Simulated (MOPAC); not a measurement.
**ICl (SMILES ClI) at PM6**

What is the vertical ionisation energy of ICl at PM6? 

Program for the calculation: MOPAC 23.2.5.

4 further runs of the same task are left out: 4 set aside as unsound or not needed.

**Experimental background.**

All values here are compiled ones from reference works and refer to the gas.

Thermochemistry gives a small positive enthalpy of formation from the elements. At 298 K it is 17.5 ± 0.1 kJ/mol [2], and another compilation has a standard value of 4.25 kcal/mol [1], about 18 kJ/mol. At 0 K the values are 19.1 ± 0.1 kJ/mol [2] and 4.574 ± 0.025 kcal/mol [3], which agree within their uncertainties. The reference state of iodine is the crystal, so a calculated formation enthalpy also needs the energy of solid iodine; the dissociation energy avoids this.

For dissociation into atoms, compiled thermochemical data give 49.6 kcal/mol at 298 K [4]. This is slightly low for that temperature, where the usual value is a little over 50 kcal/mol. Other compilations give an experimental bond energy of 50.5 kcal/mol [5] and a dissociation energy of 2.16 eV [6], about 50 kcal/mol. A static calculation without spin-orbit coupling overestimates the dissociation energy by roughly 0.35 eV, mostly because it misses the fine-structure lowering of the free iodine atom, and by a further 0.02 eV or so if zero-point energy is omitted.

Ionisation of the molecule requires 10.088 ± 0.01 eV [2].

For the bond length, a compilation based mainly on molecular spectroscopy gives 2.32 Å [7], and another gives 2.3207 Å [8].

Hyperfine structure in the microwave rotational spectrum gives a ³⁵Cl quadrupole coupling constant, eQq/h, of −82.5 MHz [10]; the same magnitude appears in a second compilation [9]. This is an older result, and later work gives about −86 MHz. For ¹²⁷I the compiled magnitude is 2944 MHz [9], also an old value, with later measurements slightly smaller.

Sources

[1] a printed reference work, on standard formation enthalpies of inorganic substances
[2] a printed reference work, on gas-phase ionization energies and ion thermochemistry of chlorine compounds
[3] a printed reference work, on enthalpies of formation of small gas molecules
[4] a printed reference work, on bond dissociation energies of gaseous molecules
[5] a printed reference work, on polar covalence and bond energies of gaseous halides
[6] a printed reference work, on electron affinities and diatomic molecule dissociation energies
[7] a printed reference work, on bond energies and bond lengths of simple molecules
[8] a printed reference work, on bond force constants and lengths of diatomic molecules
[9] a printed reference work, on nuclear quadrupole coupling in diatomic halides
[10] a printed reference work, on nuclear quadrupole coupling constants and chemical bonding

The runs below aren't set against these values.

### 1 The system as given

ICl has 2 atoms, charge 0, and is taken as a singlet. SMILES: `ClI`. The shape was relaxed beforehand at PM6.

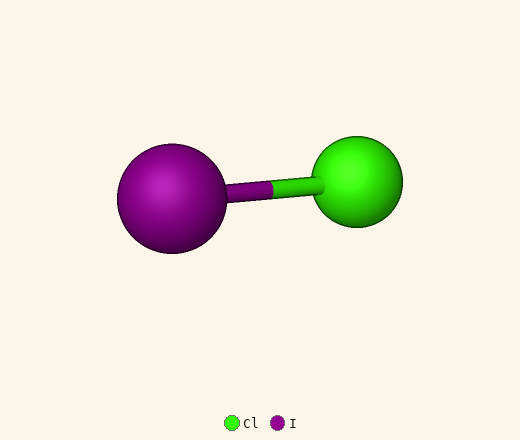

Viewed from a chosen angle; chlorine green, iodine purple.

### 2 Vibrational wavenumbers at PM6

Input file cli.mop:

```
THERMO(200,600,200) CHARGE=0 FORCE PM6 AUX(PRECISION=9) THREADS=1


Cl    -0.007037 +1    -0.012047 +1    -0.010997 +1
I      0.003058 +1    -0.016860 +1     2.331835 +1
```

Launch:

```sh
$ mopac cli.mop
```

cli.out, shortened:

```text
MOPAC v23.2.5
PM6 CALCULATION RESULTS
[...]
           Empirical Formula: Cl I  =     2 atoms
      MOLECULAR POINT GROUP   :   C*v
[...]
 DIPOLE           X         Y         Z       TOTAL
 POINT-CHG.     0.925     0.000     0.000     0.925
 HYBRID         0.270     0.000     0.000     0.270
 SUM            1.195     0.000     0.000     1.195
          GRADIENT NORM =   0.00010
[...]
          ZERO POINT ENERGY       0.544 KCAL/MOL
[...]
 FREQUENCY           380.70         Cl1 -- I 2        +100.0% (100.0%)    100.0%
[...]
   TEMP. (K)   PARTITION FUNCTION   H.O.F.    ENTHALPY  HEAT CAPACITY ENTROPY
                                   KCAL/MOL   CAL/MOLE    CAL/K/MOL  CAL/K/MOL
 298.00  VIB.     0.1189D+01                   205.9784     1.5109     1.0356
         ROT.     0.1869D+04                   592.1869     1.9872    16.9570
         INT.     0.2223D+04                   798.1652     3.4981    17.9926
         TRA.     0.2000D+28                  1480.4672     4.9680    41.1604
         TOT.                        3.034    2278.6324     8.4661    59.1529
 200.00  VIB.     0.1069D+01                    75.2366     1.1015     0.5090
         ROT.     0.1254D+04                   397.4409     1.9872    16.1645
[...]
           FORCE CONSTANT IN CARTESIAN COORDINATES (Millidynes/A)
    ATOM   CHEMICAL       X               Y               Z
   NUMBER   SYMBOL  FORCE CONSTANT  FORCE CONSTANT  FORCE CONSTANT
      1      Cl        2.366377        0.002012        0.002012
      2       I        2.366377        0.002012        0.002012
[...]
 * JOB ENDED NORMALLY *
[...]
```

Run time: 0.06 s. Hardware: 1 thread of Arm Neoverse N1, shared host.

### 3 The doublet cation: a single-point energy at PM6

Input file mol.mop:

```
CHARGE=1 1SCF UHF DISP PM6 THREADS=1 AUX(PRECISION=6)
job ClI

Cl -0.007037 1 -0.012047 1 -0.010997 1
I 0.003058 1 -0.016860 1 2.331835 1
```

Launch:

```sh
$ mopac mol.mop
```

mol.out, shortened:

```text
MOPAC v23.2.5
PM6 CALCULATION RESULTS
[...]
           Empirical Formula: Cl I  =     2 atoms
      MOLECULAR POINT GROUP   :   C*v
[...]
     SCF FIELD WAS ACHIEVED
[...]
                              SUM =        234.76756 KCAL/MOL = FINAL HEAT OF FORMATION
          TOTAL ENERGY            =       -493.22127 EV
          ELECTRONIC ENERGY       =       -743.10284 EV
          CORE-CORE REPULSION     =        249.88157 EV
          COSMO AREA              =         91.91 SQUARE ANGSTROMS
          COSMO VOLUME            =         77.35 CUBIC ANGSTROMS
          IONIZATION POTENTIAL    =         16.126787 EV
          ALPHA SOMO LUMO (EV)    =        -16.573 -9.581
          BETA  SOMO LUMO (EV)    =        -16.127 -9.762
          NO. OF ALPHA ELECTRONS  =          7
          NO. OF BETA  ELECTRONS  =          6
          MOLECULAR WEIGHT        =        162.3575         POINT GROUP:  C*v
[...]
                             CARTESIAN COORDINATES
   1   Cl       -0.007037000    -0.012047000    -0.010997000
   2    I        0.003058000    -0.016860000     2.331835000
           Empirical Formula: Cl I  =     2 atoms
      MOLECULAR POINT GROUP   :   C*v
[...]
              NET ATOMIC CHARGES AND DIPOLE CONTRIBUTIONS
  ATOM NO.   TYPE          CHARGE      No. of ELECS.   s-Pop       p-Pop       d-Pop
    1         Cl           0.269489        6.7305     1.99741     4.72754     0.00556
    2          I           0.730511        6.2695     1.98398     4.28068     0.00482
 DIPOLE           X         Y         Z       TOTAL
 POINT-CHG.    -0.002     0.001    -0.575     0.575
 HYBRID         0.001    -0.001     0.306     0.306
 SUM           -0.001     0.001    -0.269     0.269
[...]
                    (S**2)  =    0.769285
[...]
 * JOB ENDED NORMALLY *
[...]
```

Run time: 0.04 s. Hardware: 1 thread of Arm Neoverse N1, shared host.

### 4 Summary of results

Level: PM6.

```
                                          quantity           value
                     run 2, PM6: heat of formation    3.0 kcal/mol
                   run 2, PM6: harmonic wavenumber        381 cm⁻¹
                     run 2, PM6: zero-point energy      2.3 kJ/mol
                      doublet cation: total energy    -18.12555 Eh
        doublet cation: HOMO energy (over α and β)       -16.13 eV
        doublet cation: LUMO energy (over α and β)        -9.76 eV
                 doublet cation: heat of formation  234.8 kcal/mol
                              doublet cation: ⟨S²⟩           0.769
vertical ionisation energy (to the doublet cation)       10.049 eV
```

**Reading.** Removing an electron at fixed nuclei costs 10.05 eV (232 kcal/mol). The one mode (run 2, PM6) is real, so the shape is a minimum at this level.
